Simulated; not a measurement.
**ZnS: a single point and what it writes**

The system is ZnS, a database structure at a slightly changed volume. Wanted, at the geometry given: gap or metal, charges, bonding, and the stress on the cell.

All numbers below are computed with an electronic-structure code (DFT, r2SCAN, no spin polarisation, plane waves, PAW).

**The experiment to reproduce.**

From a printed reference work, monograph, for a bulk crystal of ZnS at 4 K: band gap 3.911 eV (direct).

The results are compared with them further down.

## Step 1: The system as given

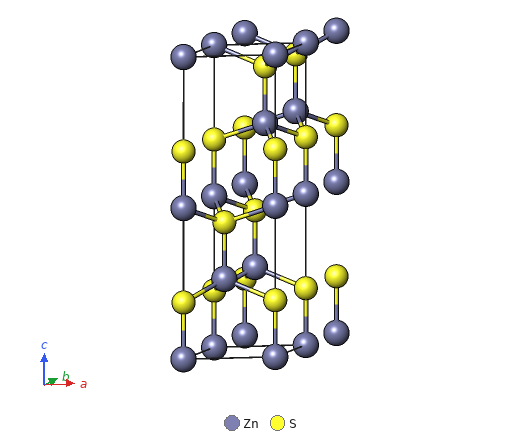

The structure slightly off an axis: zinc blue, sulfur yellow. 1×2×1 cells are drawn.

Symmetry: P6_3mc, No. 186, hexagonal system. The conventional cell has a = 3.813 Å, b = 3.813 Å, c = 12.458 Å, α = 90.00°, β = 90.00°, γ = 120.00°. Zn (site symmetry 3m) is surrounded by 4 S at 2.34 Å. S (site symmetry 3m) has 4 Zn at 2.34 Å as nearest neighbours.

In its conventional cell, by symmetry (the run takes the cell typed in the input):

```cif
data_structure
_symmetry_space_group_name_H-M 'P6_3mc'
_symmetry_Int_Tables_number 186
_cell_length_a 3.8135
_cell_length_b 3.8135
_cell_length_c 12.4582
_cell_angle_alpha 90.000
_cell_angle_beta 90.000
_cell_angle_gamma 120.000
_cell_volume 156.90
loop_
_atom_site_label
_atom_site_type_symbol
_atom_site_symmetry_multiplicity
_atom_site_Wyckoff_symbol
_atom_site_fract_x
_atom_site_fract_y
_atom_site_fract_z
_atom_site_occupancy
Zn1 Zn 2 a 0.00000 0.00000 0.50000 1
Zn2 Zn 2 b 0.33333 0.66667 0.75000 1
S1 S 2 a 0.00000 0.00000 0.68750 1
S2 S 2 b 0.33333 0.66667 0.93750 1
```

Its first density is an earlier solution for the same cell, read from a checkpoint.

## Step 2: The run

Contents of input.yaml:

```yaml
crystal:
  lattice:
    - [1.90673, 3.302552, 0.0]
    - [-1.90673, 3.302552, 0.0]
    - [0.0, 0.0, 12.458235]
  atoms:
    - { symbol: Zn, position: [0.0, 0.0, 0.0] }
    - { symbol: Zn, position: [0.0, 0.0, 0.5] }
    - { symbol: Zn, position: [0.33333, 0.33334, 0.25] }
    - { symbol: Zn, position: [0.66666, 0.66667, 0.75] }
    - { symbol: S, position: [0.0, 0.0, 0.1875] }
    - { symbol: S, position: [0.0, 0.0, 0.6875] }
    - { symbol: S, position: [0.33333, 0.33334, 0.4375] }
    - { symbol: S, position: [0.66666, 0.66667, 0.9375] }
  symmetry: { tolerance: 0.0003 }
kpoints:
  mp_grid: { grid: [8, 8, 2], shift: [0, 0, 0] }
  band_path:
    path:
      - [0.0, 0.0, 0.0]
      - [0.5, 0.0, 0.0]
      - [0.66666667, 0.33333333, 0.0]
      - [0.0, 0.0, 0.0]
      - [0.0, 0.0, 0.5]
      - [0.5, 0.0, 0.5]
      - [0.66666667, 0.33333333, 0.5]
      - [0.0, 0.0, 0.5]
    npoints: 7
magnetization:
  spin_polarized: false
scf:
  occupations: { method: cold, width: 0.0994 }
  lower_state_search: "off"
  max_iter: 200
hamiltonian:
  pseudopotentials: { kind: paw }
  xc: r2scan
basis:
  ecutwfc: 500
  fft_grid_basis: typed
output:
  forces: true
  stress: true
  eigenvalues: true
  bader: true
  populations: true
  elf: true
  write_potential: true
  volumetric_format: npy
  dos:
    e_range: [-12, 8]
    de: 0.05
    projected: { site_lists: { S: [S], Zn: [Zn] } }
checkpoint:
  read: saved_state
```

What it wrote (excerpt; [...] marks lines left out):

```text
Warning: the atoms were moved onto the symmetric positions of the space group found under crystal.symmetry.tolerance 3.0e-4 (fractional; no operation is sought that the atoms, as they stand in a round, miss by more than twice it, and no atom is moved by as much as it), and the run uses [...]
Warning: RAYON_NUM_THREADS=1 ignored (pool sized by the plan → 1); use --threads N
[...]
Pseudopotentials: kind: paw
Pseudopotential: Zn, paw, valence charge 12, recommended cutoff 500 eV (meta_gga), Zn.paw
Pseudopotential: S, paw, valence charge 6, recommended cutoff 500 eV (meta_gga), S.paw
Functional definition: r2SCAN
[...]
Crystal: 8 atoms, lattice volume = 156.901 Å³
Basis set: ecut = 500 eV, 3903 PW (Γ), exchange–correlation on 120×120×384 points (64 copies of the dense FFT grid, shifted against one another)
Bands: 44, of which v1, the nominal top of the filled ones, is band 36 counted from 1 (35 counted from 0)
Symmetry: 12 space group operations
Space group: P63mc (ITA 186), of the structure as read, at distance tolerance 1.6e-3 Å
k-points: 20 of 128
[...]
SCF iter   1: F=—  HF=-16933.789402 eV  |F-HF|=—  |Δ(HF+E_count)|=         —  Δρ=9.87e-4  dr2=3.32e-4  dr2_τ=1.70e-3  ethr=7.41e-7  ⟨swp⟩=3.0  Hψ=6012  notcnv=0
[...]
SCF iter   6: F=-16933.791561 eV  HF=-16933.791561 eV  |F-HF|=2.25e-8  |Δ(HF+E_count)|=   2.00e-7  S|Δr|=    0.00e0  Δρ=2.95e-6  dr2=1.16e-8  dr2_τ=1.11e-9  ethr=1.39e-10  ⟨swp⟩=8.8  Hψ=5953  notcnv=0
[...]
NSCF: frozen V_eff on 50 k-points
SCF converged after 6 iterations
[...]
Free energy (F): -16933.791561 eV
[...]
E sigma→0 (E₀):  -16933.791561 eV
Fermi energy:    7.031199 eV
Step filling:    the computed levels leave a gap of 2.7374 eV = 27.5 smearing widths at the electron count; against every level under it full and every level over it empty, smearing changes F+E_penalty+E_count by -3.73e-87 meV and its σ→0 estimate by -1.89e-83 meV
[...]
--- Forces (eV/Å), atoms counted from 1 ---
  atom   1  Zn    -0.00000000     0.00000000     0.00696668
  atom   2  Zn    -0.00000000     0.00000000     0.00696668
  atom   3  Zn     0.00000000    -0.00000000    -0.00703612
  atom   4  Zn     0.00000000     0.00000000    -0.00703612
  atom   5  S      0.00000000     0.00000000    -0.02919750
  atom   6  S      0.00000000    -0.00000000    -0.02919750
  atom   7  S      0.00000000     0.00000000     0.02931580
  atom   8  S     -0.00000000    -0.00000000     0.02931580
[...]
--- Stress (GPa, compression-positive) ---
       -0.223601      -0.000000       0.000000
       -0.000000      -0.223601       0.000000
        0.000000       0.000000      -0.007519
  P = ⅓ Tr σ = -0.1516 GPa (-1.516 kbar)
--- Band table (eV; the first three rows and the last of 20) ---
[...]
--- Löwdin populations: 8 sites ---
  site symbol       q [e]
     0     Zn     10.6905
     1     Zn     10.6905
     2     Zn     10.6919
     3     Zn     10.6919
     4      S      7.1186
     5      S      7.1186
     6      S      7.1200
     7      S      7.1200
  spilling = 0.010528 (of n_electrons = 72.000000)
--- Bader charges: 8 sites ---
  site symbol  charge [e]  shift [e]
     0     Zn      0.9684     0.0043
     1     Zn      0.9684     0.0043
     2     Zn      0.9660     0.0043
     3     Zn      0.9660     0.0043
     4      S     -0.9674     0.0043
     5      S     -0.9674     0.0043
     6      S     -0.9669     0.0043
     7      S     -0.9669     0.0043
  estimated error of the sums over rays = 3.5e-4 e
```

Run time: 3.3 min. Hardware: 1 thread, shared host; peak memory 0.82 GiB.

## Step 3: How far from equilibrium

The largest force is 0.029 eV/Å.

Diagonalising the stress gives -0.22, -0.22, -0.01 GPa, so P = -0.15 GPa (positive in compression).

## Step 4: Bands along the path

bands.tsv at the labelled points (eV, zero at the valence-band top on the path):

| point | band 34 | band 35 | band 36 | band 37 | band 38 | band 39 |
| --- | --- | --- | --- | --- | --- | --- |
| Γ | -0.03 | 0.00 | 0.00 | 2.74 | 3.69 | 3.93 |
| M | -1.62 | -1.14 | -0.90 | 3.74 | 3.75 | 4.17 |
| K | -1.81 | -1.81 | -1.37 | 5.02 | 5.31 | 5.31 |
| Γ | -0.03 | 0.00 | 0.00 | 2.74 | 3.69 | 3.93 |
| A | -0.15 | -0.15 | -0.15 | 3.55 | 3.55 | 3.83 |
| L | -1.54 | -1.14 | -1.14 | 4.08 | 4.08 | 4.49 |
| H | -1.85 | -1.66 | -1.66 | 4.76 | 4.76 | 5.74 |
| A | -0.15 | -0.15 | -0.15 | 3.55 | 3.55 | 3.83 |

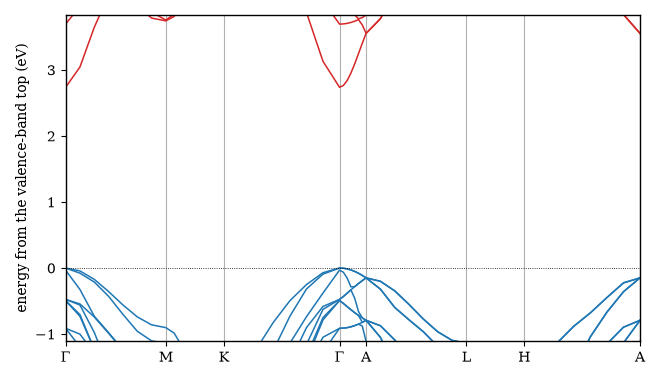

Bands along the path (those far from the Fermi level are not drawn); filled bands blue, empty bands red.

## Step 5: Total and projected density of states

Counts of states in windows (eV from the Fermi level; tetrahedra), total and projected:

| from | to | total | S p | Zn s | Zn d |
| --- | --- | --- | --- | --- | --- |
| -8.0 | -7.0 | 40.00 | 2.58 | 0.41 | 36.82 |
| -7.0 | -6.0 | 2.52 | 1.49 | 0.57 | 0.39 |
| -6.0 | -5.0 | 3.69 | 2.06 | 0.66 | 0.71 |
| -5.0 | -4.0 | 3.77 | 2.90 | 0.19 | 0.44 |
| -4.0 | -3.0 | 6.37 | 5.37 | 0.12 | 0.57 |
| -3.0 | -2.0 | 6.68 | 5.80 | 0.04 | 0.59 |
| -2.0 | -1.0 | 0.97 | 0.85 | 0.00 | 0.09 |
| -1.0 | 0.0 | 0.00 | 0.00 | 0.00 | 0.00 |
| 0.0 | 1.0 | 0.00 | 0.00 | 0.00 | 0.00 |
| 1.0 | 2.0 | 0.02 | 0.00 | 0.01 | 0.00 |
| 2.0 | 3.0 | 1.68 | 0.23 | 0.64 | 0.00 |
| 3.0 | 4.0 | 5.76 | 0.89 | 1.88 | 0.02 |
| 4.0 | 5.0 | 4.39 | 0.61 | 1.03 | 0.01 |

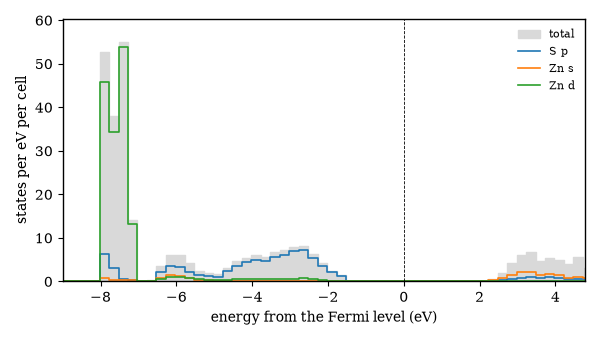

Total and projected density of states, in bins of 0.25 eV.

## Step 6: How the electrons are shared

By element, from the tables in the log (a charge is positive for electrons lost): Löwdin charges also hold the electrons that the projection spills.

| element | atoms | Bader charge (e) | Bader volume (Å³) | Löwdin charge (e) |
| --- | --- | --- | --- | --- |
| Zn | 4 | +0.97 | 13.0 to 13.2 | +1.31 |
| S | 4 | -0.97 | 26.0 to 26.2 | -1.12 |

Löwdin charges rest on a small set of atomic orbitals that misses 1.1 % of the electrons, so they need not add up to the cell's charge and can differ from Bader's even in sign.

## Step 7: Real-space fields

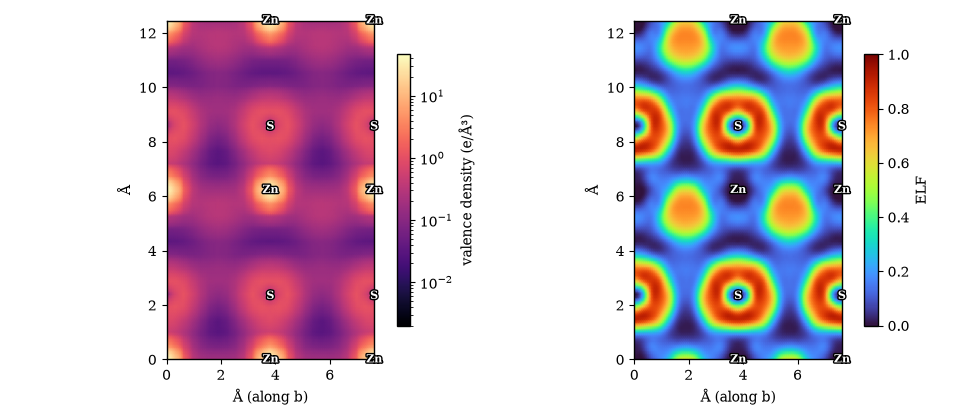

Valence density (left, log scale) and ELF (right) in the plane spanned by b and c at height 0.000 along a (axes of the input's cell); atoms within 0.2 Å are lettered, 2×1 cells. Inside the augmentation spheres the fields are the smooth ones.

## Step 8: What came out

```
                                      quantity                value
                                 largest force      0.029 eV/Å on S
                                      pressure             -0.2 GPa
formation energy (elements from separate runs)        -0.98 eV/atom
                           gap (mesh and path)      2.74 eV, direct
                                 Bader charges  Zn +0.97, S -0.97 e
```

There is a gap of 2.74 eV, direct at the points sampled. A semilocal functional usually gives too small a gap. Against the elements' reference phases (Zn hcp, alpha-S8 (Fddd); separate runs with the same functional) the formation energy is -0.98 eV per atom, so it is bound against them, though other compounds may compete. At -0.2 GPa the volume is near equilibrium. The atoms are nearly at rest.

Against the measured gap of ZnS, 3.911 eV (direct; 4 K; a printed reference work, monograph), the calculated 2.74 eV is off by -30.0 %. The measured c of this compound is far from this cell's, so the row may belong to another stacking. The calculation is for zero temperature, without spin-orbit coupling, at a pressure of -0.2 GPa, and reads a Kohn-Sham gap on the points sampled.
